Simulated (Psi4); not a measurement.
# One shape, several levels: InCl (SMILES [Cl][In])

Aim: a comparison of 5 runs (UHF-D4/LANL2DZ, HF/def2-SVP, PBE0/def2-SVP, MP2/def2-SVPD, UMP2/def2-QZVP) of InCl. 

The calculation is run with Psi4 1.11.

5 further runs of the same task are left out: 3 that didn't finish, 2 set aside as unsound or not needed.

**Experimental background.**

These values, all taken from reference works, describe free InCl in the gas phase, not solid indium(I) chloride. In the ¹Σ ground state the bond length is 2.4012 Å [4]. Microwave spectroscopy gives Bₑ = 0.1090580 cm⁻¹ for ¹¹⁵In³⁵Cl in the X ¹Σ⁺ state [3], which corresponds to the same bond length. The harmonic wavenumber ωₑ of that state, from electronic band spectra, is 317.4 cm⁻¹ [3], to be compared with a computed harmonic value. In the excited A ³Π₀⁺ state the bond is shorter and stiffer: band spectra give rₑ = 2.333 Å, Bₑ = 0.1155 cm⁻¹ and ωₑ = 340.3 cm⁻¹ [3].

The dissociation energy D₀ of ¹¹⁵In³⁵Cl is given as 428 kJ/mol [1] and, from thermochemical data with spectroscopic evidence, as 4.44 eV [3], which is the same energy in other units. Another compilation gives 435 kJ/mol for the bond strength [2]. The difference of 7 kJ/mol is smaller than the effect of spin-orbit coupling, which lowers the separated atoms, chiefly indium, more than the molecule. A calculation that omits it overestimates the dissociation energy by roughly 20 kJ/mol (0.2 eV), before any other error.

The first ionisation energy is listed as 9.51 eV, a value that its source marks as less certain [6], while photoelectron spectroscopy gives a vertical value of 9.75 eV [3]. The latter is the one to set beside an energy difference computed at the geometry of the neutral molecule. In the ultraviolet, molecular absorption spectrometry uses a wavelength of 267.2 nm [5].

Microwave spectroscopy gives nuclear quadrupole coupling constants e²Qq of −657 MHz at indium and −13.7 MHz at chlorine [7]. A second compilation lists 657.48 MHz for ¹¹⁵In [8], which matches the microwave result in magnitude but not in sign, and is best read as a magnitude. The chlorine coupling is far weaker than in a free chlorine atom, as expected for a strongly ionic bond.

Sources

[1] a printed reference work, on Group 13 diatomic hydrides and halides
[2] a printed reference work, on melting points, boiling points and bond dissociation energies
[3] a printed reference work, on spectroscopic constants of diatomic indium halides
[4] a printed reference work, on bond properties of heteronuclear diatomic molecules
[5] a printed reference work, on molecular absorption spectrometry of diatomic metal halides
[6] a printed reference work, on gas-phase ionization energies and ion thermochemistry of chlorine compounds
[7] a printed reference work, on nuclear quadrupole coupling in group III compounds
[8] a printed reference work, on nuclear quadrupole resonance data for metal compounds

The runs below aren't set against these values.

### Step 1. The structure to begin with

InCl has 2 atoms, charge 0, and is taken as a singlet. SMILES: `[Cl][In]`. The shape comes from GFN2-xTB, which is rough for such elements, and wasn't checked as a minimum.

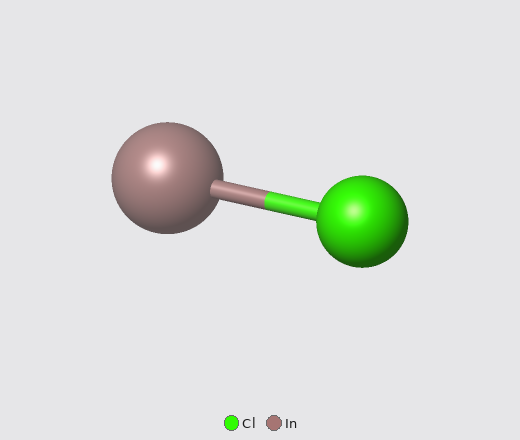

Viewed from a chosen angle; chlorine green, indium brown.

### Step 2. A single-point energy at UHF-D4/LANL2DZ (density fitting, core potential, Cartesian functions, ddPCM dichloromethane) (run 1)

Contents of input.json:

```json
{
 "schema_name": "qcschema_input",
 "schema_version": 1,
 "molecule": {
  "schema_name": "qcschema_molecule",
  "schema_version": 2,
  "symbols": ["Cl", "In"],
  "geometry": [0.0, 0.0, 0.0, 0.0, 0.0, 4.50824403],
  "molecular_charge": 0,
  "molecular_multiplicity": 1,
  "fix_symmetry": "c1"
 },
 "driver": "energy",
 "model": {
  "method": "hf-d4",
  "basis": "LANL2DZ"
 },
 "keywords": {
  "reference": "uhf",
  "scf_type": "df",
  "ddx": true,
  "ddx_model": "pcm",
  "ddx_solvent": "dichloromethane",
  "ddx_radii_set": "uff"
 }
}
```

Run with:

```bash
$ psi4 --qcschema input.json -n 1 --memory 1600MB
```

stdout:

```text
[...]
    !!!  WARNING: ECP capability is in beta. Please check occupations closely.  !!!
[...]
  Running in c1 symmetry.
[...]
  Nuclear repulsion =    4.658132936073560
[...]
  Multiplicity = 1
[...]
  Nalpha       = 5
  Nbeta        = 5
[...]
    Number of basis functions: 16
[...]
   @DF-UHF iter   1:   -16.56331552516462   -1.73352e+00   1.49078e-02 DIIS/ADIIS
[...]
   @DF-UHF iter   7:   -16.60159850335707   -6.16692e-09   4.27908e-07 DIIS
[...]
   @S^2 Observed:                1.776356839E-15
[...]
  @DF-UHF Final Energy:   -16.60159850335707
   => Energetics <=
    Nuclear Repulsion Energy =              4.6581329360735602
    One-Electron Energy =                 -37.1846348724910456
    Two-Electron Energy =                  15.9449685285258465
    DD Solvation Energy =                 -0.0150235015578529
    Total Energy =                        -16.6015985033570708
  UHF NO Occupations:
  HONO-2 :    3  A 2.0000000
[...]
 Multipole Moments:
 ------------------------------------------------------------------------------------
     Multipole            Electronic (a.u.)      Nuclear  (a.u.)        Total (a.u.)
 ------------------------------------------------------------------------------------
 L = 1.  Multiply by 2.5417464519 to convert [e a0] to [Debye]
 Dipole X            :         -0.0000010            0.0000000           -0.0000010
 Dipole Y            :          0.0000002            0.0000000            0.0000002
 Dipole Z            :         23.0557336          -21.0389087            2.0168249
 Magnitude           :                                                    2.0168249
[...]
```

The result, in JSON:

```text
{
 "driver": "energy",
 "model": {
  "method": "hf-d4",
  "basis": "LANL2DZ"
 },
 "success": true,
 "return_result": -16.60159850335707,
 "properties": {
  "calcinfo_nbasis": 16,
  "calcinfo_nmo": 16,
  "calcinfo_nalpha": 5,
  "calcinfo_nbeta": 5,
  "calcinfo_natom": 2,
  "nuclear_repulsion_energy": 184.77260646425123,
  "return_energy": -16.60159850335707,
  "scf_one_electron_energy": -37.184634872491046,
  "scf_two_electron_energy": 15.944968528525846,
  "scf_dispersion_correction_energy": -0.00504159390757633,
  "scf_dipole_moment": [-1.0453177278883273e-06, 2.0801539168581705e-07, 2.0168248802535054],
  "scf_total_energy": -16.60159850335707,
  "scf_iterations": 7
 }
}
```

Run time: 4.2 s. Hardware: 1 thread of Intel Xeon Platinum 8375C at 2.90GHz (Ice Lake), shared host; peak memory 0.19 GiB.

### Step 3. Energy and forces at HF/def2-SVP (core potential) (run 2)

Contents of calc.inp:

```
memory 1.6 GB

molecule geom {
  Cl     0.00000000     0.00000000     0.00000000
  In     0.00000000     0.00000000     4.50824403
  units bohr
  symmetry c1
}

set basis def2-SVP
set reference rhf
set puream true
set e_convergence 1e-09
set d_convergence 1e-08
set scf_type pk

energy_value, wavefunction = gradient('scf', return_wfn=True)
oeprop(wavefunction, 'MULLIKEN_CHARGES', 'MAYER_INDICES', 'QUADRUPOLE', title='SCF')
print_variables()
```

Run with:

```bash
$ psi4 calc.inp calc.out -n 1
```

calc.out:

```text
[...]
    !!!  WARNING: ECP capability is in beta. Please check occupations closely.  !!!
[...]
  Running in c1 symmetry.
[...]
  Nuclear repulsion =   79.188259913250519
[...]
  Multiplicity = 1
[...]
  Nalpha       = 19
  Nbeta        = 19
[...]
    Number of basis functions: 44
[...]
   @RHF iter   1:  -648.61092091954083   -1.34624e+00   5.71983e-03 DIIS/ADIIS
[...]
   @RHF iter  10:  -648.64721294856554   -2.16005e-12   3.62420e-09 DIIS
[...]
    Orbital Energies [Eh]
    ---------------------
    Doubly Occupied:
       1A   -104.732034     2A    -10.494511     3A     -7.968487
       4A     -7.966962     5A     -7.966962     6A     -5.394625
       7A     -3.649635     8A     -3.649635     9A     -3.644524
      10A     -1.059353    11A     -1.035999    12A     -1.035999
      13A     -1.030704    14A     -1.030704    15A     -0.990705
      16A     -0.500793    17A     -0.418919    18A     -0.418919
      19A     -0.331273
[...]
  @RHF Final Energy:  -648.64721294856554
   => Energetics <=
    Nuclear Repulsion Energy =             79.1882599132505192
    One-Electron Energy =               -1129.0294615837960919
    Two-Electron Energy =                 401.1939887219800767
    Total Energy =                       -648.6472129485655387
[...]
  -Total Gradient:
     Atom            X                  Y                   Z
    ------   -----------------  -----------------  -----------------
       1       -0.000000000026     0.000000000016     0.012794307423
       2        0.000000000026    -0.000000000016    -0.012794307421
[...]
  Mulliken Charges: (a.u.)
   Center  Symbol    Alpha    Beta     Spin     Total
       1    CL     8.74273  8.74273  0.00000 -0.48546
       2    IN    10.25727 10.25727  0.00000  0.48546
   Total alpha = 19.00000, Total beta = 19.00000, Total charge = -0.00000
  Mayer Bond Indices:
[...]
```

Wall time 2.6 s (1 thread of Intel Xeon Platinum 8375C at 2.90GHz (Ice Lake), shared host); peak memory 0.2 GiB.

Runs 3 to 4 aren't shown in full; the table further down has their settings and results.

### Step 4. A single-point energy at UMP2/def2-QZVP (density fitting, core potential, density fitting for correlation) (run 5)

Contents of job.dat:

```
memory 1.6 GB

molecule {
  0 1
  Cl     0.000000     0.000000     0.000000
  In     0.000000     0.000000     2.385660
  symmetry c1
  no_reorient
  no_com
}

set basis def2-QZVP
set reference uhf
set scf_type disk_df
set num_frozen_docc 9
set mp2_type df

energy("mp2")
```

Run with:

```bash
$ psi4 -n 1 job.dat job.out
```

job.out:

```text
[...]
    !!!  WARNING: ECP capability is in beta. Please check occupations closely.  !!!
[...]
  Running in c1 symmetry.
[...]
  Nuclear repulsion =   79.188259940305812
[...]
  Multiplicity = 1
[...]
  Nalpha       = 19
  Nbeta        = 19
[...]
    Number of basis functions: 152
[...]
   @DF-UHF iter   1:  -648.74756533045183   -1.13366e+00   3.03304e-03 DIIS/ADIIS
[...]
   @DF-UHF iter  11:  -648.82521605674458   -1.79625e-11   5.07262e-09 DIIS
[...]
   @S^2 Observed:                5.684341886E-14
[...]
  @DF-UHF Final Energy:  -648.82521605674458
   => Energetics <=
    Nuclear Repulsion Energy =             79.1882599403058123
    One-Electron Energy =               -1129.1201410699379721
    Two-Electron Energy =                 401.1066650728874947
    Total Energy =                       -648.8252160567445799
  UHF NO Occupations:
  HONO-2 :   17  A 2.0000000
  HONO-1 :   18  A 2.0000000
[...]
 Multipole Moments:
 ------------------------------------------------------------------------------------
     Multipole            Electronic (a.u.)      Nuclear  (a.u.)        Total (a.u.)
 ------------------------------------------------------------------------------------
 L = 1.  Multiply by 2.5417464519 to convert [e a0] to [Debye]
 Dipole X            :          0.0000000            0.0000000            0.0000000
 Dipole Y            :         -0.0000001            0.0000000           -0.0000001
 Dipole Z            :        -93.3825964           94.6731246            1.2905282
 Magnitude           :                                                    1.2905282
[...]
```

Wall time 6.6 s (1 thread of Intel Xeon Platinum 8375C at 2.90GHz (Ice Lake), shared host); peak memory 0.33 GiB.

### Step 5. All runs side by side

```
run                                                                                         level      task  radii  energy (Eh)  dipole moment (D)  HOMO energy (eV)  LUMO energy (eV)  wall time
  1  UHF-D4/LANL2DZ (density fitting, core potential, Cartesian functions, ddPCM dichloromethane)    energy    UFF   -16.601599               5.13             -8.84              1.09      4.2 s
  2                                                                  HF/def2-SVP (core potential)  gradient      –  -648.647213               3.03             -9.01              0.70      2.6 s
  3                                                                PBE0/def2-SVP (core potential)  gradient      –  -650.113539               2.90             -7.10             -1.64      5.1 s
  4                                                                MP2/def2-SVPD (core potential)    energy      –  -648.869537                  –             -9.19              0.55      2.9 s
  5             UMP2/def2-QZVP (density fitting, core potential, density fitting for correlation)    energy      –  -649.488047                  –             -9.17              0.38      6.6 s
```

### Step 6. Results

```
                                          quantity          value
                               run 5: total energy  -649.48805 Eh
        run 5: HOMO energy (Hartree–Fock orbitals)       -9.17 eV
        run 5: LUMO energy (Hartree–Fock orbitals)        0.38 eV
      run 5: HOMO–LUMO gap (Hartree–Fock orbitals)        9.56 eV
run 5: correlation energy (9 core orbitals frozen)     -662.8 mEh
```

In words: Over runs 1, 2, 3 the dipole moment (its size) runs from 2.90 D (PBE0/def2-SVP) to 5.13 D (UHF-D4/LANL2DZ). The two ends differ in method and basis and solvent. Over runs 1, 2, 3 the HOMO–LUMO gap runs from 5.45 eV (PBE0/def2-SVP) to 9.92 eV (UHF-D4/LANL2DZ). All runs together took 22 s, the longest 6.6 s.
